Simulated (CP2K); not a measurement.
**A workflow on KBr (SMILES [K][Br])**

Aim: the energy (RPA@PBE/ccGRB-T), then the energy (RPA@PBE/ccGRB-T), then the energy (RPA@PBE/ccGRB-T), then the energy (RPA@PBE/ccGRB-T) of KBr. The setting varied is the integral approximation. 

Program for the calculation: CP2K 2026.2.

**Experimental background.**

Q: How long is the bond?
A: The equilibrium K–Br separation is given as 0.282 nm in a reference work [3]. This applies to the isolated molecule, not to the crystal.

Q: How much energy is needed to break it?
A: Reference works give 3.97 eV [3], 91.5 kcal/mol [4] and 378.7 kJ/mol [2]. The first two agree within rounding, and the third is lower by about 4 kJ/mol, or 0.04 eV. Spin–orbit coupling matters more than this spread: it lowers the ground level of the free bromine atom by about 0.15 eV, so a calculation that omits it gives a dissociation energy too high by about that amount.

Q: How large is the dipole moment?
A: Two compiled magnitudes are 10.63 D [5] and 10.41 D [6]. The second is an older value, and later measurements support the first.

Q: Does the molecule bind an extra electron?
A: Yes. The compiled electron affinity of the neutral molecule is 0.642 ± 0.01 eV [1], so the anion is stable against loss of the electron.

Q: What is known of the field gradient at the bromine nucleus?
A: The quadrupole coupling constant of ⁷⁹Br has a magnitude of 10.244 MHz in a 1955 compilation [7]. Comparing it with a computed field gradient also requires the nuclear quadrupole moment of ⁷⁹Br.

Sources

[1] a printed reference work, on electron affinities of molecules and radicals
[2] a printed reference work, on melting points, boiling points and bond dissociation energies
[3] a printed reference work, on ionic bonding in diatomic molecules
[4] a printed reference work, on polar covalence and bond energies of gaseous halides
[5] a printed reference work, on molecular shape, bond polarity and dipole moments
[6] a printed reference work, on bond lengths and dipole moments of small molecules
[7] a printed reference work, on nuclear quadrupole coupling in diatomic halides

This is context; the session makes no direct comparison.

### Step 1. The structure to begin with

The species is KBr (2 atoms), meant as a singlet with charge 0. As SMILES, `[K][Br]`. The coordinates come from a PBE0-D4/def2-TZVP relaxation.

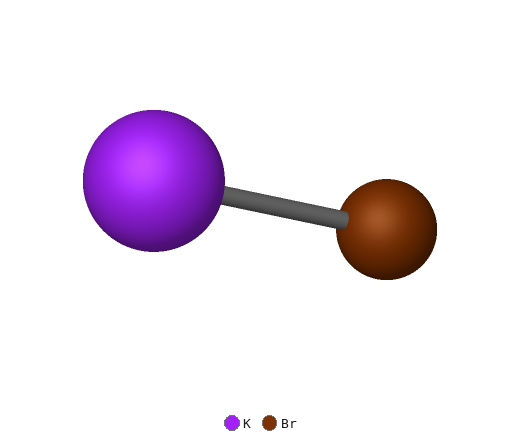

The structure, seen from a chosen angle (potassium purple, bromine brown).

### Step 2. A single-point energy at RPA@PBE/ccGRB-T (density fitting, core potential, minimax 1, quadrature points 10) (run 1)

molecule.xyz

```xyz
2

K      1.227000    -0.459700     0.613400
Br    -1.197500     0.399500    -0.609300
```

run.inp

```
&GLOBAL
   PROJECT_NAME run
   RUN_TYPE ENERGY
   PRINT_LEVEL MEDIUM
&END GLOBAL
&FORCE_EVAL
   METHOD QS
   &DFT
      BASIS_SET_FILE_NAME BASIS_ccGRB_UZH
      POTENTIAL_FILE_NAME POTENTIAL_UZH
      AUTO_BASIS RI_AUX SMALL
      SORT_BASIS EXP
      # Quickstep
      &QS
         METHOD GPW
         EPS_DEFAULT 1.0E-10
      &END QS
      &MGRID
         CUTOFF 400
         REL_CUTOFF 50
         NGRIDS 4
      &END MGRID
      # isolated system
      &POISSON
         PERIODIC NONE
         POISSON_SOLVER MULTIPOLE
      &END POISSON
      &SCF
         SCF_GUESS ATOMIC
         EPS_SCF 1.0E-06
         MAX_SCF 30
         &OT
            MINIMIZER DIIS
            PRECONDITIONER FULL_ALL
         &END OT
         &OUTER_SCF
            EPS_SCF 1.0E-06
            MAX_SCF 5
         &END OUTER_SCF
      &END SCF
      # exchange and correlation
      &XC
         &XC_FUNCTIONAL
            &GGA_X_PBE
            &END GGA_X_PBE
            &GGA_C_PBE
            &END GGA_C_PBE
         &END XC_FUNCTIONAL
         &WF_CORRELATION
            &RI_RPA
               QUADRATURE_POINTS 10
               MINIMAX_QUADRATURE T
               &HF
                  FRACTION 1
                  &SCREENING
                     EPS_SCHWARZ 1.0E-09
                  &END SCREENING
                  &MEMORY
                     MAX_MEMORY 1750
                  &END MEMORY
               &END HF
            &END RI_RPA
            MEMORY 1500
            &INTEGRALS
               ERI_METHOD OS
            &END INTEGRALS
            &LOW_SCALING
            &END LOW_SCALING
         &END WF_CORRELATION
      &END XC
      &PRINT
         &MOMENTS
            PERIODIC F
            REFERENCE COM
            MAX_MOMENT 1
         &END MOMENTS
         &MO_CUBES
            NLUMO 3
            NHOMO -1
            WRITE_CUBE F
         &END MO_CUBES
         &HIRSHFELD OFF
         &END HIRSHFELD
      &END PRINT
   &END DFT
   # structure
   &SUBSYS
      # box in angstrom
      &CELL
         ABC 11.8 10.3 10.6
         PERIODIC NONE
      &END CELL
      &TOPOLOGY
         COORD_FILE_NAME molecule.xyz
         COORD_FILE_FORMAT XYZ
         &CENTER_COORDINATES
         &END CENTER_COORDINATES
      &END TOPOLOGY
      &KIND K
         BASIS_SET ccGRB-T-q9
         POTENTIAL GTH-PBE-q9
      &END KIND
      &KIND Br
         BASIS_SET ccGRB-T-q7
         POTENTIAL GTH-PBE-q7
      &END KIND
   &END SUBSYS
&END FORCE_EVAL
```

On the command line:

```bash
OMP_NUM_THREADS=2 cp2k.psmp run.inp > run.out
```

The log of the run:

```text
CP2K| version string:                                       CP2K version 2026.2
[...]
 GLOBAL| Method name                                                        CP2K
[...]
 GLOBAL| Run type                                                         ENERGY
[...]
 DFT| Spin restricted Kohn-Sham (RKS) calculation                            RKS
 DFT| Multiplicity                                                             1
[...]
 DFT| Charge                                                                   0
[...]
 FUNCTIONAL| GGA_X_PBE:
[...]
 FUNCTIONAL| GGA_C_PBE:
[...]
 QS| Method:                                                                 GPW
[...]
 QS| Density cutoff [a.u.]:                                                200.0
[...]
 QS| Relative density cutoff [a.u.]:                                        25.0
[...]
                             - Atoms:                                          2
[...]
                             - Spherical basis functions:                     59
[...]
 Number of electrons:                                                         16
[...]
     1 OT DIIS     0.15E+00    0.8     0.17883001       -41.0260430995 -4.10E+01
[...]
    21 OT DIIS     0.15E+00    1.0     0.00000050       -41.7355331630 -6.29E-11
  *** SCF run converged in    21 steps ***
[...]
  Overlap energy of the core charge distribution:               0.00000000000000
  Self energy of the core charge distribution:                -88.02424867667236
  Core Hamiltonian energy:                                     20.20189964322063
  Hartree energy:                                              33.07035637199288
  Exchange-correlation energy:                                 -6.98354050155587
  Total energy:                                               -41.73553316301471
[...]
                     Mulliken Population Analysis
 #  Atom  Element  Kind  Atomic population                           Net charge
       1     K        1          8.237766                              0.762234
       2     Br       2          7.762234                             -0.762234
 # Total charge                             16.000000                  0.000000
[...]
  Dipole moment [Debye]
    X=  0.8738111E+01 Y= -0.3116355E+01 Z=  0.4427865E+01  Total=     10.2797001
[...]
 HOMO - LUMO gap [eV] :    2.812336
[...]
 ENERGY| Total FORCE_EVAL ( QS ) energy [hartree]            -41.680381672004252
[...]
```

Run time: 24 s. Hardware: 2 threads of Arm Neoverse V2, shared host; peak memory 1.1 GiB.

### Step 3. The energy at RPA@PBE/ccGRB-T (density fitting, core potential, minimax 1, quadrature points 10) (run 2)

molecule.xyz is that of step 2.

gas.inp

```
&GLOBAL
   PROJECT gas
   RUN_TYPE ENERGY
   PRINT_LEVEL MEDIUM
&END

&FORCE_EVAL
   METHOD QS
   &DFT
      BASIS_SET_FILE_NAME BASIS_ccGRB_UZH
      POTENTIAL_FILE_NAME POTENTIAL_UZH
      AUTO_BASIS RI_AUX MEDIUM
      SORT_BASIS EXP
      &QS
         METHOD GPW
         EPS_DEFAULT 1.0E-10
      &END
      # plane-wave cutoff in Ry
      &MGRID
         CUTOFF 400
         REL_CUTOFF 50
         NGRIDS 4
      &END
      &POISSON
         PERIODIC NONE
         POISSON_SOLVER MULTIPOLE
      &END
      &SCF
         SCF_GUESS ATOMIC
         EPS_SCF 1.0E-06
         MAX_SCF 30
         &OT
            MINIMIZER DIIS
            PRECONDITIONER FULL_ALL
         &END
         &OUTER_SCF
            EPS_SCF 1.0E-06
            MAX_SCF 5
         &END
      &END
      &XC
         &XC_FUNCTIONAL
            &GGA_X_PBE
            &END
            &GGA_C_PBE
            &END
         &END
         &WF_CORRELATION
            &RI_RPA
               QUADRATURE_POINTS 10
               MINIMAX_QUADRATURE T
               &HF
                  FRACTION 1
                  &SCREENING
                     EPS_SCHWARZ 1.0E-09
                  &END
                  &MEMORY
                     MAX_MEMORY 1750
                  &END
               &END
            &END
            MEMORY 1500
            &INTEGRALS
               ERI_METHOD OS
            &END
            &LOW_SCALING
            &END
         &END
      &END
      # extra output
      &PRINT
         &MOMENTS
            PERIODIC F
            REFERENCE COM
            MAX_MOMENT 1
         &END
         &MO_CUBES
            NLUMO 3
            NHOMO -1
            WRITE_CUBE F
         &END
         &HIRSHFELD OFF
         &END
      &END
   &END
   # atoms, cell and kinds
   &SUBSYS
      # box in angstrom
      &CELL
         ABC 11.8 10.3 10.6
         PERIODIC NONE
      &END
      &TOPOLOGY
         COORD_FILE_NAME molecule.xyz
         COORD_FILE_FORMAT XYZ
         &CENTER_COORDINATES
         &END
      &END
      &KIND K
         BASIS_SET ccGRB-T-q9
         POTENTIAL GTH-PBE-q9
      &END
      &KIND Br
         BASIS_SET ccGRB-T-q7
         POTENTIAL GTH-PBE-q7
      &END
   &END
&END
```

On the command line:

```bash
OMP_NUM_THREADS=2 cp2k.psmp gas.inp > gas.out
```

The log of the run:

```text
CP2K| version string:                                       CP2K version 2026.2
[...]
 GLOBAL| Method name                                                        CP2K
[...]
 GLOBAL| Run type                                                         ENERGY
[...]
 DFT| Spin restricted Kohn-Sham (RKS) calculation                            RKS
 DFT| Multiplicity                                                             1
[...]
 DFT| Charge                                                                   0
[...]
 FUNCTIONAL| GGA_X_PBE:
[...]
 FUNCTIONAL| GGA_C_PBE:
[...]
 QS| Method:                                                                 GPW
[...]
 QS| Density cutoff [a.u.]:                                                200.0
[...]
 QS| Relative density cutoff [a.u.]:                                        25.0
[...]
                             - Atoms:                                          2
[...]
                             - Spherical basis functions:                     59
[...]
 Number of electrons:                                                         16
[...]
     1 OT DIIS     0.15E+00    0.8     0.17883001       -41.0260430995 -4.10E+01
[...]
    21 OT DIIS     0.15E+00    1.0     0.00000050       -41.7355331630 -6.29E-11
  *** SCF run converged in    21 steps ***
[...]
  Overlap energy of the core charge distribution:               0.00000000000000
  Self energy of the core charge distribution:                -88.02424867667236
  Core Hamiltonian energy:                                     20.20189964322063
  Hartree energy:                                              33.07035637199288
  Exchange-correlation energy:                                 -6.98354050155587
  Total energy:                                               -41.73553316301471
[...]
                     Mulliken Population Analysis
 #  Atom  Element  Kind  Atomic population                           Net charge
       1     K        1          8.237766                              0.762234
       2     Br       2          7.762234                             -0.762234
 # Total charge                             16.000000                  0.000000
[...]
  Dipole moment [Debye]
    X=  0.8738111E+01 Y= -0.3116355E+01 Z=  0.4427865E+01  Total=     10.2797001
[...]
 HOMO - LUMO gap [eV] :    2.812336
[...]
 ENERGY| Total FORCE_EVAL ( QS ) energy [hartree]            -41.680381672004252
[...]
```

Run time: 24 s. Hardware: 2 threads of Arm Neoverse V2, shared host; peak memory 1.1 GiB.

Run 3 isn't shown in full; the table further down has it.

### Step 4. The energy at RPA@PBE/ccGRB-T (density fitting, core potential, minimax 1, quadrature points 10) (run 4)

molecule.xyz is that of step 3.

calc.inp

```
&FORCE_EVAL
   METHOD Quickstep
   &DFT
      BASIS_SET_FILE_NAME BASIS_ccGRB_UZH
      POTENTIAL_FILE_NAME POTENTIAL_UZH
      AUTO_BASIS RI_AUX HUGE
      SORT_BASIS EXP
      # Quickstep
      &QS
         METHOD GPW
         EPS_DEFAULT 1.0E-10
      &END QS
      &MGRID
         CUTOFF 400
         REL_CUTOFF 50
         NGRIDS 4
      &END MGRID
      # isolated system
      &POISSON
         PERIODIC NONE
         POISSON_SOLVER MULTIPOLE
      &END POISSON
      # SCF settings
      &SCF
         SCF_GUESS ATOMIC
         EPS_SCF 1.0E-06
         MAX_SCF 30
         &OT
            MINIMIZER DIIS
            PRECONDITIONER FULL_ALL
         &END OT
         &OUTER_SCF
            EPS_SCF 1.0E-06
            MAX_SCF 5
         &END OUTER_SCF
      &END SCF
      &XC
         &XC_FUNCTIONAL
            &GGA_X_PBE
            &END GGA_X_PBE
            &GGA_C_PBE
            &END GGA_C_PBE
         &END XC_FUNCTIONAL
         &WF_CORRELATION
            &RI_RPA
               QUADRATURE_POINTS 10
               MINIMAX_QUADRATURE T
               # exact exchange
               &HF
                  FRACTION 1
                  &SCREENING
                     EPS_SCHWARZ 1.0E-09
                  &END SCREENING
                  &MEMORY
                     MAX_MEMORY 1750
                  &END MEMORY
               &END HF
            &END RI_RPA
            MEMORY 1500
            &INTEGRALS
               ERI_METHOD OS
            &END INTEGRALS
            &LOW_SCALING
            &END LOW_SCALING
         &END WF_CORRELATION
      &END XC
      &PRINT
         &MOMENTS
            PERIODIC F
            REFERENCE COM
            MAX_MOMENT 1
         &END MOMENTS
         &MO_CUBES
            NLUMO 3
            NHOMO -1
            WRITE_CUBE F
         &END MO_CUBES
         &HIRSHFELD OFF
         &END HIRSHFELD
      &END PRINT
   &END DFT
   # structure
   &SUBSYS
      # box in angstrom
      &CELL
         ABC 11.8 10.3 10.6
         PERIODIC NONE
      &END CELL
      &TOPOLOGY
         COORD_FILE_NAME molecule.xyz
         COORD_FILE_FORMAT XYZ
         &CENTER_COORDINATES
         &END CENTER_COORDINATES
      &END TOPOLOGY
      &KIND K
         BASIS_SET ccGRB-T-q9
         POTENTIAL GTH-PBE-q9
      &END KIND
      &KIND Br
         BASIS_SET ccGRB-T-q7
         POTENTIAL GTH-PBE-q7
      &END KIND
   &END SUBSYS
&END FORCE_EVAL

&GLOBAL
   PROJECT_NAME calc
   RUN_TYPE ENERGY
   PRINT_LEVEL MEDIUM
&END GLOBAL
```

On the command line:

```bash
OMP_NUM_THREADS=2 cp2k.psmp -i calc.inp -o calc.out
```

The log of the run:

```text
CP2K| version string:                                       CP2K version 2026.2
 CP2K| Input file name                                                  calc.inp

 GLOBAL| Basis set file name                                     BASIS_ccGRB_UZH
 GLOBAL| Potential file name                                       POTENTIAL_UZH
 GLOBAL| Coordinate file name                                       molecule.xyz
 GLOBAL| Method name                                                        CP2K
 GLOBAL| Project name                                                       calc
 GLOBAL| Run type                                                         ENERGY
 GLOBAL| FFT library                                                       FFTW3
 GLOBAL| Diagonalization library                                       ScaLAPACK
 GLOBAL| Global print level                                               MEDIUM
 GLOBAL| Total number of message passing processes                             1
 GLOBAL| Number of threads for this process                                    2
 GLOBAL| CPU model name                                                  UNKNOWN

 CELL| Volume [angstrom^3]:                                          1288.324000
 CELL| Vector a [angstrom]:      11.800     0.000     0.000   |a| =    11.800000
 CELL| Vector b [angstrom]:       0.000    10.300     0.000   |b| =    10.300000
 CELL| Vector c [angstrom]:       0.000     0.000    10.600   |c| =    10.600000
 CELL| Angle (b,c), alpha [degree]:                                    90.000000
 CELL| Angle (a,c), beta  [degree]:                                    90.000000
 CELL| Angle (a,b), gamma [degree]:                                    90.000000
 CELL| Numerically orthorhombic:                                             YES
 CELL| Periodicity                                                          NONE

 GENERATE|  Preliminary Number of Bonds generated:                             0
 GENERATE|  Achieved consistency in connectivity generation.

 PW_GRID| Information for grid number                                          1
 PW_GRID| Cutoff [a.u.]                                                     22.9
 PW_GRID| spherical cutoff:                                                   NO
 PW_GRID|   Bounds   1              0      49                Points:          50
 PW_GRID|   Bounds   2              0      49                Points:          50
 PW_GRID|   Bounds   3              0      49                Points:          50
 PW_GRID| Volume element (a.u.^3)  0.6955E-01     Volume (a.u.^3)      8694.0414
 PW_GRID| Grid span                                                    HALFSPACE

 *******************************************************************************
 *******************************************************************************
 **                                                                           **

free(): invalid size

Program received signal SIGABRT: Process abort signal.
```

Run time: 0.24 s. Hardware: 2 threads of Arm Neoverse V2, shared host.

The job broke off with an error.

### Step 5. The series

| run | integral approximation | energy (Eh) | dipole moment (D) | HOMO energy (eV) | LUMO energy (eV) | wall time |
| --- | --- | --- | --- | --- | --- | --- |
| 1 | SMALL | -41.680382 | 10.28 | -4.46 | -1.64 | 24 s |
| 2 | MEDIUM | -41.680382 | 10.28 | -4.46 | -1.64 | 24 s |
| 3 | LARGE | -41.680367 | 10.28 | -4.46 | -1.64 | 24 s |
| 4 | HUGE | crashed | – | – | – | 0.24 s |

### Step 6. What came out

| quantity | value |
| --- | --- |
| run 3, RPA@PBE/ccGRB-T: total energy | -41.68037 Eh |
| run 3, RPA@PBE/ccGRB-T: dipole moment (of the density that the program reports) | 10.28 D |
| run 3, RPA@PBE/ccGRB-T: HOMO energy (PBE Kohn–Sham orbitals) | -4.46 eV |
| run 3, RPA@PBE/ccGRB-T: LUMO energy (PBE Kohn–Sham orbitals) | -1.64 eV |
| run 3, RPA@PBE/ccGRB-T: HOMO–LUMO gap (PBE Kohn–Sham orbitals) | 2.81 eV |
| run 3, RPA@PBE/ccGRB-T: RPA correlation energy | -438.5 mEh |

In words: The total energy agrees within 0.001 eV over the runs. All runs together took 72 s, the longest 24 s. 1 of the 4 runs did not end normally.
